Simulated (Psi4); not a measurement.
# M06-L/cc-pVTZ (sweep point 3) run of NClO (nitrosyl chloride)

What is the vertical ionisation energy of NClO (nitrosyl chloride) at M06-L/cc-pVTZ (sweep point 3)? 

The results are computed with Psi4 1.11.

**What is known from experiment.**

Nitrosyl chloride is a bent triatomic molecule in which nitrogen is the central atom, bonded to oxygen and to chlorine. The properties below refer to the gas and are compiled values from reference works.

The Cl–N–O angle is 113.3° in the r0 structure, which is an effective geometry for the ground vibrational level [6]. The rotational constants of that level are A0 = 2.849 cm⁻¹, B0 = 0.191 cm⁻¹ and C0 = 0.179 cm⁻¹ [6]. Since B0 and C0 differ by only 0.012 cm⁻¹ while A0 is some fifteen times larger, the molecule is a near-prolate asymmetric top. Its total dipole moment is 1.9 D [5], and its first ionisation energy is 10.87 ± 0.01 eV [4].

The enthalpy of formation of the gas from the elements is 51.71 kJ/mol at 298.15 K [1]; a second work lists the standard value as 51.7 kJ/mol [3]. For the ideal gas at 0 K it is 12.83 ± 0.2 kcal/mol [2], or about 54 kJ/mol. The difference of about 2 kJ/mol between the two temperatures is in line with the heat contents involved, as the elements together take up slightly more heat on warming than the compound does. Zero-point motion makes the 0 K enthalpy higher, by roughly 0.7 kcal/mol, than the static energy difference between the molecule and its elements.

Sources

[1] a printed reference work, on standard thermodynamic data of inorganic substances
[2] a printed reference work, on enthalpies of formation of small gas molecules
[3] a printed reference work, on standard thermodynamic properties of inorganic substances
[4] a printed reference work, on gas-phase ionization energies and ion thermochemistry of chlorine compounds
[5] a printed reference work, on dielectric and surface properties of inorganic substances
[6] a printed reference work, on rotational constants and geometry of small molecules

The runs below aren't set against these values.

## 1. The molecule

NClO has 3 atoms, charge 0, and is taken as a singlet. SMILES: `O=NCl`. The coordinates come from a PBE0-D4/def2-TZVP relaxation.

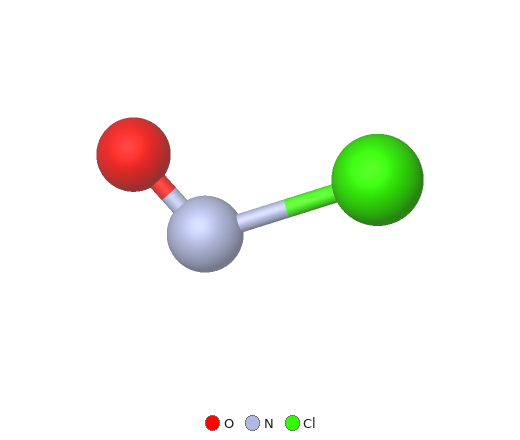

Viewed from a chosen angle; oxygen red, nitrogen light blue, chlorine green.

## 2. The energy at M06-L/cc-pVTZ (sweep point 3)

File job.dat:

```
memory 1600 MB

molecule {
  0 1
  O      1.88987730    -0.63935104     0.97109246
  N      0.09836024    -1.13298530    -0.06772778
  Cl    -1.98823755     1.77237413    -0.90336468
  units au
  symmetry c1
}

set puream true
set scf_type pk
set dft_radial_points 99
set dft_spherical_points 590

energy('m06-l/cc-pVTZ')
```

Run with:

```bash
$ psi4 -n 1 job.dat job.out
```

job.out:

```text
[...]
  Running in c1 symmetry.
[...]
  Nuclear repulsion =   86.249462504847045
[...]
  Multiplicity = 1
[...]
  Nalpha       = 16
  Nbeta        = 16
[...]
    Number of basis functions: 94
[...]
   @RKS iter   1:  -590.09833293020847   -2.68130e-01   3.57018e-03 DIIS/ADIIS
[...]
   @RKS iter   9:  -590.14004164900120   -5.49662e-08   9.85927e-07 DIIS
[...]
    Orbital Energies [Eh]
    ---------------------
    Doubly Occupied:
       1A   -101.184512     2A    -19.137636     3A    -14.394469
       4A     -9.401451     5A     -7.108769     6A     -7.102228
       7A     -7.099988     8A     -1.272612     9A     -0.798687
      10A     -0.672051    11A     -0.532249    12A     -0.531636
      13A     -0.498664    14A     -0.296568    15A     -0.285609
      16A     -0.274646
[...]
  @RKS Final Energy:  -590.14004164900120
   => Energetics <=
    Nuclear Repulsion Energy =             86.2494625048470454
    One-Electron Energy =                -983.9034685857512841
    Two-Electron Energy =                 351.1173371918146699
    DFT Exchange-Correlation Energy =     -43.6033727599117569
    Empirical Dispersion Energy =           0.0000000000000000
    VV10 Nonlocal Energy =                  0.0000000000000000
    Total Energy =                       -590.1400416490012049
[...]
 Multipole Moments:
 ------------------------------------------------------------------------------------
     Multipole            Electronic (a.u.)      Nuclear  (a.u.)        Total (a.u.)
 ------------------------------------------------------------------------------------
 L = 1.  Multiply by 2.5417464519 to convert [e a0] to [Debye]
 Dipole X            :         -0.1634508            0.7519124            0.5884617
 Dipole Y            :          0.1225978           -0.5940577           -0.4714599
 Dipole Z            :          0.0000000           -0.0000000            0.0000000
 Magnitude           :                                                    0.7540302
[...]
```

Wall time 20 s (1 thread of Intel Xeon at 2.70GHz, shared host); peak memory 1.1 GiB.

## 3. The doublet cation at the same level

File clno.inp:

```
memory 1.6 GB

molecule mol {
  1 2
  O      1.88987730    -0.63935104     0.97109246
  N      0.09836024    -1.13298530    -0.06772778
  Cl    -1.98823755     1.77237413    -0.90336468
  units au
  symmetry c1
}

set reference uks
set puream true
set scf_type pk
set dft_radial_points 99
set dft_spherical_points 590
set maxiter 100

E, wfn = energy('m06-l/cc-pVTZ', return_wfn=True)
print_variables()
```

Run with:

```bash
$ psi4 clno.inp clno.out -n 1
```

clno.out:

```text
[...]
  Running in c1 symmetry.
[...]
  Nuclear repulsion =   86.249462504847045
[...]
  Multiplicity = 2
[...]
  Nalpha       = 16
  Nbeta        = 15
[...]
    Number of basis functions: 94
[...]
   @UKS iter   1:  -589.70210929842187    1.28094e-01   2.48573e-03 DIIS/ADIIS
[...]
   @UKS iter  12:  -589.72771662771834   -1.96036e-07   5.73516e-07 DIIS
[...]
   @S^2 Observed:                7.576690574E-01
[...]
    Orbital Energies [Eh]
    ---------------------
    Alpha Occupied:
       1A   -101.545422     2A    -19.468999     3A    -14.722154
       4A     -9.753789     5A     -7.472632     6A     -7.451710
       7A     -7.451169     8A     -1.583504     9A     -1.132847
      10A     -0.980584    11A     -0.847305    12A     -0.829034
      13A     -0.809045    14A     -0.614991    15A     -0.605072
      16A     -0.599283
    Alpha Virtual:
      17A     -0.468502    18A     -0.413349    19A     -0.040476
      20A      0.076493    21A      0.084573    22A      0.118136
      23A      0.126626    24A      0.127187    25A      0.136650
[...]
  @UKS Final Energy:  -589.72771662771834
   => Energetics <=
    Nuclear Repulsion Energy =             86.2494625048470454
    One-Electron Energy =                -973.5524273059693314
    Two-Electron Energy =                 340.8009131031809602
    DFT Exchange-Correlation Energy =     -43.2256649297770252
    Empirical Dispersion Energy =           0.0000000000000000
    VV10 Nonlocal Energy =                  0.0000000000000000
    Total Energy =                       -589.7277166277183369
[...]
 Multipole Moments:
 ------------------------------------------------------------------------------------
     Multipole            Electronic (a.u.)      Nuclear  (a.u.)        Total (a.u.)
 ------------------------------------------------------------------------------------
 L = 1.  Multiply by 2.5417464519 to convert [e a0] to [Debye]
 Dipole X            :         -0.3576279            0.7519124            0.3942845
 Dipole Y            :          0.2635615           -0.5940577           -0.3304962
 Dipole Z            :          0.0000000           -0.0000000            0.0000000
 Magnitude           :                                                    0.5144784
[...]
```

It took 31 s on 1 thread of Intel Xeon at 2.70GHz, shared host; peak memory 1.1 GiB.

## 4. Summary of results

Level: M06-L/cc-pVTZ (sweep point 3).

```
                                          quantity          value
                        singlet NClO: total energy  -590.14004 Eh
                       singlet NClO: dipole moment         1.92 D
                         singlet NClO: HOMO energy       -7.47 eV
                         singlet NClO: LUMO energy       -4.55 eV
                       singlet NClO: HOMO–LUMO gap        2.92 eV
                      doublet cation: total energy  -589.72772 Eh
doublet cation: HOMO energy (highest over α and β)      -15.72 eV
 doublet cation: LUMO energy (lowest over α and β)      -14.92 eV
                              doublet cation: ⟨S²⟩          0.758
vertical ionisation energy (to the doublet cation)      11.220 eV
```

In words: Removing an electron at fixed nuclei costs 11.22 eV (259 kcal/mol). −ε(HOMO) before ionisation, 7.47 eV, is 3.75 eV below this ionisation energy.
